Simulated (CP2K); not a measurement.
# SOF2 (thionyl fluoride) at SVWN5/aug-cc-pVDZ

What is the vertical singlet–triplet gap of SOF2 (thionyl fluoride) at SVWN5/aug-cc-pVDZ? 

Program for the calculation: CP2K 2026.2.

**Experimental background.**

Rotational spectroscopy of the gas gives, in the A-reduction, $A = 8614.8$ MHz, $B = 8356.95$ MHz and $C = 4952.94$ MHz, as compiled in a reference work [4]. These constants include vibrational averaging, which usually leaves them a few tenths of a percent below those of the static equilibrium structure. That difference far exceeds the last digits quoted, so a calculation without vibrational corrections should not be judged by them.

The molecule is pyramidal, with sulfur at the apex. Compiled bond lengths are $141.2$ pm for S–O [1] and $1.585 \pm 0.005$ Å for S–F [2]. The F–S–O angle is $106.8^\circ$ [1] and the F–S–F angle $92.8 \pm 1^\circ$ [2]. A rigid molecule built from these four values, with the most abundant isotopes, reproduces the three rotational constants to roughly $0.1\,\%$. This shows that the figures are mutually consistent, but not that they are independent.

The total dipole moment is $1.63$ D, also a compiled value [3]. By symmetry it lies in the mirror plane that contains the S–O bond.

The F 1s binding energy depends most on an outside calibration. Gas-phase photoelectron spectroscopy with Mg K$\alpha$ radiation puts it at $693.6$ eV, on a scale where F 1s of CHF$_3$ lies at $694.4$ eV [5]. Any revision of that reference moves the value equally. A Hartree–Fock orbital energy omits the relaxation around the core hole and so overestimates the binding energy.

Sources

[1] a printed reference work, on bond angles and electron pair repulsion in molecules
[2] a printed reference work, on bond lengths and angles of inorganic molecules
[3] a printed reference work, on dielectric and dipole properties of inorganic substances
[4] a printed reference work, on rotational and centrifugal distortion constants of asymmetric rotors
[5] a printed reference work, on fluorine core-level binding energies from photoelectron spectroscopy

This is context; the session makes no direct comparison.

### Step 1. The structure to begin with

SOF2: 4 atoms, total charge 0, spin state singlet. SMILES: `O=S(F)F`. The coordinates come from a PBE0-D4/def2-TZVP relaxation.

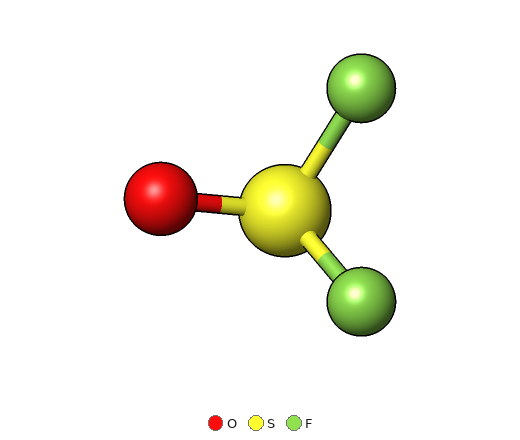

Viewed from a chosen angle; oxygen red, sulfur yellow, fluorine green.

### Step 2. The energy at SVWN5/aug-cc-pVDZ

Contents of molecule.xyz:

```xyz
4

O      0.932400     0.066600    -1.017800
S     -0.151300    -0.426200    -0.245700
F     -1.124400     0.804200     0.000400
F      0.343300    -0.444600     1.263100
```

Contents of calc.inp:

```
&FORCE_EVAL
   METHOD QUICKSTEP
   &DFT
      BASIS_SET_FILE_NAME ./aug_cc_pvdz.basis
      POTENTIAL_FILE_NAME POTENTIAL
      &QS
         METHOD GAPW
         EPS_DEFAULT 1.0E-10
      &END QS
      &MGRID
         CUTOFF 280
         REL_CUTOFF 50
         NGRIDS 4
      &END MGRID
      &POISSON
         PERIODIC NONE
         POISSON_SOLVER MULTIPOLE
      &END POISSON
      &SCF
         SCF_GUESS ATOMIC
         EPS_SCF 1.0E-06
         MAX_SCF 40
         &OT
            MINIMIZER DIIS
            PRECONDITIONER FULL_ALL
         &END OT
         &OUTER_SCF
            EPS_SCF 1.0E-06
            MAX_SCF 10
         &END OUTER_SCF
      &END SCF
      &XC
         &XC_FUNCTIONAL
            &LDA_X
            &END LDA_X
            &LDA_C_VWN
            &END LDA_C_VWN
         &END XC_FUNCTIONAL
      &END XC
      &PRINT
         &MOMENTS
            PERIODIC F
            REFERENCE COM
            MAX_MOMENT 1
         &END MOMENTS
         &MO_CUBES
            NLUMO 3
            NHOMO -1
            WRITE_CUBE F
         &END MO_CUBES
         &LOWDIN ON
         &END LOWDIN
         &HIRSHFELD OFF
         &END HIRSHFELD
      &END PRINT
   &END DFT
   &SUBSYS
      &CELL
         ABC 10.7 9.8 10.9
         PERIODIC NONE
      &END CELL
      &TOPOLOGY
         COORD_FILE_NAME molecule.xyz
         COORD_FILE_FORMAT XYZ
         &CENTER_COORDINATES
         &END CENTER_COORDINATES
      &END TOPOLOGY
      &KIND O
         BASIS_SET aug-cc-pVDZ
         POTENTIAL ALL
         LEBEDEV_GRID 194
         RADIAL_GRID 100
      &END KIND
      &KIND S
         BASIS_SET aug-cc-pVDZ
         POTENTIAL ALL
         LEBEDEV_GRID 194
         RADIAL_GRID 100
      &END KIND
      &KIND F
         BASIS_SET aug-cc-pVDZ
         POTENTIAL ALL
         LEBEDEV_GRID 194
         RADIAL_GRID 100
      &END KIND
   &END SUBSYS
&END FORCE_EVAL

&GLOBAL
   PROJECT calc
   RUN_TYPE ENERGY
   PRINT_LEVEL MEDIUM
&END GLOBAL
```

On the command line:

```console
OMP_NUM_THREADS=1 cp2k.psmp calc.inp > calc.out
```

The program printed, shortened:

```text
CP2K| version string:                                       CP2K version 2026.2
[...]
 GLOBAL| Method name                                                        CP2K
[...]
 GLOBAL| Run type                                                         ENERGY
[...]
 DFT| Spin restricted Kohn-Sham (RKS) calculation                            RKS
 DFT| Multiplicity                                                             1
[...]
 DFT| Charge                                                                   0
[...]
 FUNCTIONAL| LDA_X:
[...]
 FUNCTIONAL| LDA_C_VWN:
[...]
 QS| Method:                                                                GAPW
[...]
 QS| Density cutoff [a.u.]:                                                140.0
[...]
 QS| Relative density cutoff [a.u.]:                                        25.0
[...]
                             - Atoms:                                          4
[...]
                             - Spherical basis functions:                     96
[...]
 Number of electrons:                                                         42
[...]
     1 OT DIIS     0.15E+00    0.6     0.38754988      -640.1079070724 -6.40E+02
[...]
     6 OT DIIS     0.15E+00    0.6     0.00000042      -669.9651737732 -2.91E-10
  *** SCF run converged in     6 steps ***
[...]
  Overlap energy of the core charge distribution:               0.00000183903925
  Self energy of the core charge distribution:               -453.98039172630496
  Core Hamiltonian energy:                                   -244.12567639545742
  Hartree energy:                                              66.78597104106315
  Exchange-correlation energy:                                -15.48266960656099
[...]
                     Mulliken Population Analysis
 #  Atom  Element  Kind  Atomic population                           Net charge
       1     O        1          8.446150                             -0.446150
       2     S        2         14.848579                              1.151421
       3     F        3          9.352583                             -0.352583
       4     F        3          9.352687                             -0.352687
 # Total charge                             42.000000                  0.000000
[...]
  Dipole moment [Debye]
    X= -0.1030482E+01 Y= -0.1180736E+01 Z=  0.2463616E-01  Total=      1.5673668
[...]
 WARNING : did not converge in ot_eigensolver
 number of iterations          299  exceeded maximum
 current gradient / target gradient   2.2606783976421749E-004  /    1.0000000000000001E-005
[...]
 HOMO - LUMO gap [eV] :    5.822572
 ENERGY| Total FORCE_EVAL ( QS ) energy [hartree]           -669.965173773177867
[...]
```

Run time: 30 s. Hardware: 1 thread of Arm Neoverse V1, shared host; peak memory 0.58 GiB.

### Step 3. The triplet at the same level

molecule.xyz is that of step 2.

Contents of run.inp:

```
&GLOBAL
    PROJECT_NAME run
    RUN_TYPE ENERGY
    PRINT_LEVEL MEDIUM
&END GLOBAL

&FORCE_EVAL
    METHOD QS
    &DFT
        BASIS_SET_FILE_NAME ./aug_cc_pvdz.basis
        POTENTIAL_FILE_NAME POTENTIAL
        MULTIPLICITY 3
        UNRESTRICTED_KOHN_SHAM T
        &QS
            METHOD GAPW
            EPS_DEFAULT 1.0E-10
        &END QS
        &MGRID
            CUTOFF 280
            REL_CUTOFF 50
            NGRIDS 4
        &END MGRID
        &POISSON
            PERIODIC NONE
            POISSON_SOLVER MULTIPOLE
        &END POISSON
        &SCF
            SCF_GUESS ATOMIC
            EPS_SCF 1.0E-07
            MAX_SCF 40
            &OT
                MINIMIZER CG
                PRECONDITIONER FULL_SINGLE_INVERSE
            &END OT
            &OUTER_SCF
                EPS_SCF 1.0E-07
                MAX_SCF 10
            &END OUTER_SCF
        &END SCF
        &XC
            &XC_FUNCTIONAL
                &LDA_X
                &END LDA_X
                &LDA_C_VWN
                &END LDA_C_VWN
            &END XC_FUNCTIONAL
        &END XC
        &PRINT
            &MOMENTS
                PERIODIC F
                REFERENCE COM
                MAX_MOMENT 1
            &END MOMENTS
            &MO_CUBES
                NLUMO 3
                NHOMO -1
                WRITE_CUBE F
            &END MO_CUBES
            &LOWDIN ON
            &END LOWDIN
            &HIRSHFELD OFF
            &END HIRSHFELD
        &END PRINT
    &END DFT
    &SUBSYS
        &CELL
            ABC 10.7 9.8 10.9
            PERIODIC NONE
        &END CELL
        &TOPOLOGY
            COORD_FILE_NAME molecule.xyz
            COORD_FILE_FORMAT XYZ
            &CENTER_COORDINATES
            &END CENTER_COORDINATES
        &END TOPOLOGY
        &KIND O
            BASIS_SET aug-cc-pVDZ
            POTENTIAL ALL
            LEBEDEV_GRID 194
            RADIAL_GRID 100
        &END KIND
        &KIND S
            BASIS_SET aug-cc-pVDZ
            POTENTIAL ALL
            LEBEDEV_GRID 194
            RADIAL_GRID 100
        &END KIND
        &KIND F
            BASIS_SET aug-cc-pVDZ
            POTENTIAL ALL
            LEBEDEV_GRID 194
            RADIAL_GRID 100
        &END KIND
    &END SUBSYS
&END FORCE_EVAL
```

On the command line:

```console
OMP_NUM_THREADS=1 cp2k.psmp -i run.inp > run.out 2>&1
```

The program printed, shortened:

```text
CP2K| version string:                                       CP2K version 2026.2
[...]
 GLOBAL| Method name                                                        CP2K
[...]
 GLOBAL| Run type                                                         ENERGY
[...]
 DFT| Spin unrestricted (spin-polarized) Kohn-Sham calculation               UKS
 DFT| Multiplicity                                                             3
[...]
 DFT| Charge                                                                   0
[...]
 FUNCTIONAL| LDA_X:
[...]
 FUNCTIONAL| LDA_C_VWN:
[...]
 QS| Method:                                                                GAPW
[...]
 QS| Density cutoff [a.u.]:                                                140.0
[...]
 QS| Relative density cutoff [a.u.]:                                        25.0
[...]
                             - Atoms:                                          4
[...]
                             - Spherical basis functions:                     96
[...]
 Number of electrons:                                                         22
[...]
     1 OT CG       0.80E-01    1.0     0.39460068      -644.3170576076 -6.44E+02
[...]
    21 OT CG       0.50E-03    1.1     0.00000010      -669.7608652271 -3.41E-13
  *** SCF run converged in    21 steps ***
[...]
  Overlap energy of the core charge distribution:               0.00000183903925
  Self energy of the core charge distribution:               -453.98039172630496
  Core Hamiltonian energy:                                   -243.96125994210132
  Hartree energy:                                              66.79587468559491
  Exchange-correlation energy:                                -15.48109857387482
[...]
                     Mulliken Population Analysis
 #  Atom  Element  Kind  Atomic population (alpha,beta) Net charge  Spin moment
       1     O        1         4.414852     3.934408    -0.349260     0.480444
       2     S        2         8.127551     6.878654     0.993795     1.248897
       3     F        3         4.728770     4.593430    -0.322200     0.135341
       4     F        3         4.728826     4.593508    -0.322334     0.135318
 # Total charge and spin       22.000000    20.000000    -0.000000     2.000000
[...]
  Dipole moment [Debye]
    X= -0.6712466E+00 Y= -0.5845760E+00 Z=  0.1936582E+00  Total=      0.9109361
[...]
 HOMO - LUMO gap [eV] :    1.240380
 ENERGY| Total FORCE_EVAL ( QS ) energy [hartree]           -669.760865227083059
[...]
```

Run time: 13 min. Hardware: 1 thread of Arm Neoverse V1, shared host; peak memory 0.64 GiB.

### Step 4. Results

At SVWN5/aug-cc-pVDZ:

```
                                        quantity          value
                           singlet: total energy  -669.96517 Eh
                          singlet: dipole moment         1.57 D
                            singlet: HOMO energy       -8.36 eV
                            singlet: LUMO energy       -2.54 eV
                          singlet: HOMO–LUMO gap        5.82 eV
                           triplet: total energy  -669.76087 Eh
                          triplet: dipole moment         0.91 D
     triplet: HOMO energy (highest over α and β)       -2.95 eV
                                   triplet: ⟨S²⟩          2.002
vertical energy of the triplet above the singlet       5.560 eV
```

At this shape the triplet lies 5.56 eV (128 kcal/mol) above the singlet. Mulliken charges (triplet) run from -0.35 on O1 to +0.99 on S2; in a basis this large or diffuse they mean little.
